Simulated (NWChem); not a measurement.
# One shape, several levels: BrCl (SMILES ClBr)

We compute a comparison of 4 runs (PBE/def2-TZVPPD, SVWN5/def2-TZVPPD, CCSD/def2-TZVPPD, CCSD(T)/def2-TZVPPD) of BrCl. 

Program for the calculation: NWChem 7.3.0.

**What is known from experiment.**

The values below refer to the gaseous diatomic molecule and come from reference works.

Microwave spectroscopy gives an equilibrium bond length r_e of 2.136091 ± 0.000021 Å [4]. Other compiled bond lengths are 2.138 Å [6] and 2.14 Å, the latter resting mainly on molecular spectroscopy [5]. Because r_e refers to the minimum of the potential curve, it can be compared directly with a calculated minimum, without a vibrational correction.

The energy for dissociation into gaseous Br and Cl atoms is listed as 51.5 kcal/mol at 298 K [1]. Compiled bond energies are 51.5 kcal/mol [2] and 52.1 kcal/mol [3]. The formation enthalpy at 298 K, combined with the well-known enthalpies of the atoms, leads to slightly more than 52 kcal/mol, which favours the higher figure at that temperature. A static calculation without spin–orbit coupling should give a larger well depth. Fine structure of the separated atoms, chiefly bromine, lowers the measured energy by about 4 kcal/mol, and zero-point motion lowers it by a further 0.6 kcal/mol or so. Thermal enthalpy at 298 K restores about 0.7 kcal/mol.

The standard enthalpy of formation of the gas is 14.6 kJ/mol [7], also given as 3.50 kcal/mol at 298 K [8]. At 0 K it is 5.28 kcal/mol [9]. The two temperatures involve different reference states, since bromine is liquid at 298 K and crystalline at 0 K.

The electric dipole moment has a magnitude of 0.52 D [10].

The nuclear quadrupole coupling constant eQq/h of ³⁵Cl, from hyperfine structure in the microwave rotational spectrum, is −103.6 MHz [12]; a 1955 compilation gives the same magnitude [11]. This is an early value, and later microwave work puts the magnitude roughly 1 % lower. For ⁷⁹Br the magnitude is 876.8 MHz [11].

Sources

[1] a printed reference work, on bond dissociation energies of gaseous molecules
[2] a printed reference work, on lone pairs, electronegativity and diatomic bond energies
[3] a printed reference work, on bond properties of heteronuclear diatomic molecules
[4] a printed reference work, on nuclear moments and diatomic microwave bond lengths
[5] a printed reference work, on bond energies and bond lengths of simple molecules
[6] a printed reference work, on bond force constants and lengths of diatomic molecules
[7] a printed reference work, on standard thermodynamic properties of inorganic substances
[8] a printed reference work, on thermodynamic properties of gaseous interhalogen compounds
[9] a printed reference work, on thermochemical properties of bromine and cadmium compounds
[10] a printed reference work, on molecular shape, bond polarity and dipole moments
[11] a printed reference work, on nuclear quadrupole coupling in diatomic halides
[12] a printed reference work, on nuclear quadrupole coupling constants and chemical bonding

The runs below aren't set against these values.

## Step 1: Starting point

BrCl: 2 atoms, total charge 0, spin state singlet. As SMILES, `ClBr`. Geometry: the measured bond length.

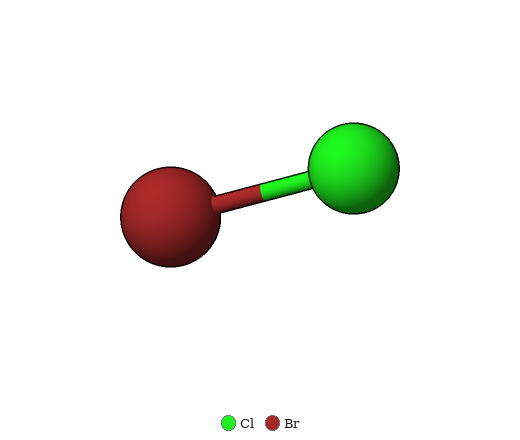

The structure, seen from a chosen angle (chlorine green, bromine red).

## Step 2: Energy and forces at PBE/def2-TZVPPD (run 1)

brcl.nw

```
start brcl
title "BrCl PBE"
memory stack 880 mb heap 220 mb global 1100 mb

geometry noautosym nocenter noautoz
  Cl     0.000000     0.000000     0.000000
  Br     0.000000     0.000000     2.136065
end

basis "ao basis" spherical bse
  * library def2-TZVPPD
end

dft
  xc xpbe96 cpbe96
  grid fine
  convergence energy 1e-08
  maxiter 100
  mulliken
end

task dft gradient
```

Command:

```console
nwchem brcl.nw > brcl.out
```

The log of the run:

```text
[...]
          Wavefunction type:  closed shell.
          No. of atoms     :     2
          No. of electrons :    52
[...]
          Charge           :     0
          Spin multiplicity:     1
[...]
          AO basis - number of functions:   108
[...]
              XC Information
              --------------
          PerdewBurkeErnzerhof Exchange Functional  1.000
            Perdew 1991 LDA Correlation Functional  1.000 local
           PerdewBurkeErnz. Correlation Functional  1.000 non-local
[...]
 d= 0,ls=0.0,diis     1  -3033.7412392322 -3.18D+03  5.36D-03  1.30D+00     4.4
[...]
 d= 0,ls=0.0,diis    11  -3033.7790128490 -7.37D-11  4.33D-08  6.44D-11    30.1
         Total DFT energy =    -3033.779012848956
      One electron energy =    -4509.964524785934
           Coulomb energy =     1447.732402139599
    Exchange-Corr. energy =     -118.948988525855
 Nuclear repulsion energy =      147.402098323235
[...]
      Total Density - Mulliken Population Analysis
     ---------------------------------------------
    Atom       Charge   Shell Charges
 -----------   ------   -------------------------------------------------------
    1 Cl  17    17.07   2.01  0.43  1.52  1.17  0.83  0.01  4.19  1.66  1.11  2.77  1.26  0.02  0.00  0.01  0.05  0.01  0.01
    2 Br  35    34.93   2.00  2.01  1.16  0.78  1.11  0.94  0.02  6.00  5.92  1.32  2.60  0.97  0.01  8.94  1.01  0.06  0.07 -0.00  0.01
[...]
  wavefunction    = closed shell
                         DFT ENERGY GRADIENTS
    atom               coordinates                        gradient
                 x          y          z           x          y          z
   1 Cl      0.000000   0.000000   0.000000   -0.000000  -0.000000   0.007420
   2 Br      0.000000   0.000000   4.036578    0.000000   0.000000  -0.007420
[...]
```

Run time: 44 s. Hardware: 1 thread of Intel Xeon Platinum 8488C (Sapphire Rapids), shared host; peak memory 0.12 GiB.

## Step 3: Energy and forces at SVWN5/def2-TZVPPD (run 2)

run.py

```python
from ase import Atoms
from ase.calculators.nwchem import NWChem

system = Atoms(['Cl', 'Br'], positions=[
    [0.000000, 0.000000, 0.000000],
    [0.000000, 0.000000, 2.136065],
])

calc = NWChem(
    label='brcl',
    theory='dft',
    memory='2200 mb',
    basis='def2-TZVPPD',
    basispar='spherical bse',
    dft={'xc': 'slater vwn_5', 'mult': '1', 'grid': 'fine', 'convergence': 'energy 1e-08', 'iterations': '100', 'mulliken': None},
)
system.calc = calc

forces = system.get_forces()
e = system.get_potential_energy()
print(f"E = {e:.6f} eV")
print("forces (eV/A):")
for s, f in zip(system.symbols, forces):
    print(f"{s:2s} {f[0]:10.5f} {f[1]:10.5f} {f[2]:10.5f}")
print("dipole (e A):", system.get_dipole_moment().round(4))
```

Command:

```console
export ASE_NWCHEM_COMMAND="nwchem PREFIX.nwi > PREFIX.nwo"
python run.py
```

The log of the run:

```text
E = -82432.133584 eV
forces (eV/A):
Cl    0.00000    0.00000    0.13185
Br   -0.00000   -0.00000   -0.13185
dipole (e A): [0.    0.    0.089]
```

The calculator wrote brcl.nwi:

```
title "brcl"

permanent_dir brcl

scratch_dir brcl

start brcl

geometry units angstrom nocenter noautosym noautoz
  Cl 0.0000000000000000e+00 0.0000000000000000e+00 0.0000000000000000e+00
  Br 0.0000000000000000e+00 0.0000000000000000e+00 2.1360649999999999e+00
end

memory 2200 mb

basis spherical bse noprint
   * library def2-TZVPPD
end

dft
  xc slater vwn_5
  mult 1
  grid fine
  convergence energy 1e-08
  iterations 100
  mulliken
end

task dft gradient
```

brcl.nwo:

```text
Northwest Computational Chemistry Package (NWChem) 7.3.0
             --------------------------------------------------------

           Job information
           ---------------

    nwchem branch   = 7.3.0
    use scalapack   = T
    input           = brcl.nwi
    prefix          = brcl.
    data base       = brcl/brcl.db
    status          = startup
    nproc           =        1

           Memory information
           ------------------

    heap     =     72089600 doubles =      550.0 Mbytes
    stack    =     72089597 doubles =      550.0 Mbytes
    global   =    144179200 doubles =     1100.0 Mbytes (distinct from heap & stack)
    total    =    288358397 doubles =     2200.0 Mbytes
    verify   = yes
    hardfail = no

[... 72 lines left out ...]
  convergence criterion.
[... 35 lines left out ...]
          Spatial weights used:  Erf1
[... 77 lines left out ...]
         Total DFT energy =    -3029.325059391236
[... 3 lines left out ...]
 Nuclear repulsion energy =      147.402098323235
[... 856 lines left out ...]
          Convergence on gradient requested:  5.00D-04
[... 22 lines left out ...]
          total energy or number of iterations.
[... 18 lines left out ...]
                            NWChem DFT Gradient Module
                            --------------------------

                                       brcl

  charge          =   0.00
  wavefunction    = closed shell

                         DFT ENERGY GRADIENTS

    atom               coordinates                        gradient
                 x          y          z           x          y          z
   1 Cl      0.000000   0.000000   0.000000   -0.000000  -0.000000  -0.002564
   2 Br      0.000000   0.000000   4.036578    0.000000   0.000000   0.002564

                 ----------------------------------------
                 |  Time  |  1-e(secs)   |  2-e(secs)   |
                 ----------------------------------------
                 |  CPU   |       0.01   |      15.89   |
                 ----------------------------------------
                 |  WALL  |       0.01   |      15.89   |
                 ----------------------------------------

 Task  times  cpu:       44.4s     wall:       44.4s
 Total times  cpu:       44.4s     wall:       44.4s
```

Wall time 46 s (1 thread of Intel Xeon Platinum 8488C (Sapphire Rapids), shared host); peak memory 0.12 GiB.

Run 3 isn't shown in full; the table further down has it.

## Step 4: A single-point energy at CCSD(T)/def2-TZVPPD (run 4)

m1.nw

```
start m1
title "BrCl ccsd(t)"
memory 2200 mb

geometry units au noautosym nocenter noautoz
  Cl   0.00000000   0.00000000   0.00000000
  Br   0.00000000   0.00000000   4.03657783
end

basis "ao basis" spherical bse
  * library def2-TZVPPD
end

scf
  thresh 1e-08
  maxiter 80
  print medium
end

ccsd
  freeze core 14
  maxiter 60
end

task ccsd(t) energy
```

Command:

```console
nwchem m1.nw > m1.out
```

The log of the run:

```text
[...]
  functions       =   108
[...]
  wavefunction    = RHF
[...]
         Total SCF energy =  -3031.903622524321
      One-electron energy =  -4510.671134289286
      Two-electron energy =   1331.365423892922
 Nuclear repulsion energy =    147.402087872043
        Time for solution =     31.7s
[...]
 Total MP2 energy:          -3032.369895602328597
[...]
             energy      energy      error      ampl     ampl      Block
                                                time     time      time
[...]
 Total CCSD energy:          -3032.392048223372967
[...]
 Total CCSD+T(CCSD) energy:          -3032.411542776967963
[...]
 Total CCSD(T) energy:               -3032.411153055534214
[...]
```

Wall time 3.9 min (1 thread of Intel Xeon Platinum 8488C (Sapphire Rapids), shared host); peak memory 0.35 GiB.

## Step 5: All runs side by side

```
run                level      task  integration grid   energy (Eh)  HOMO energy (eV)  LUMO energy (eV)  HOMO–LUMO gap (eV)  wall time
  1      PBE/def2-TZVPPD  gradient              fine  -3033.779013             -7.06             -4.41                2.65       44 s
  2    SVWN5/def2-TZVPPD  gradient              fine  -3029.325059             -7.19             -4.64                2.56       46 s
  3     CCSD/def2-TZVPPD    energy                 –  -3032.392048            -11.49              0.22               11.71    3.5 min
  4  CCSD(T)/def2-TZVPPD    energy                 –  -3032.411153            -11.49              0.22               11.71    3.9 min
```

## Step 6: Results

| quantity | value |
| --- | --- |
| run 4: total energy | -3032.41115 Eh |
| run 4: HOMO energy (Hartree–Fock orbitals) | -11.49 eV |
| run 4: LUMO energy (Hartree–Fock orbitals) | 0.22 eV |
| run 4: HOMO–LUMO gap (Hartree–Fock orbitals) | 11.71 eV |
| run 4: correlation energy (14 core orbitals frozen) | -507.5 mEh |
| run 4: (T) correction | -19.10 mEh |

In words: Totals of different functionals can't be ranked against each other. All runs together took 8.9 min, the longest 3.9 min.
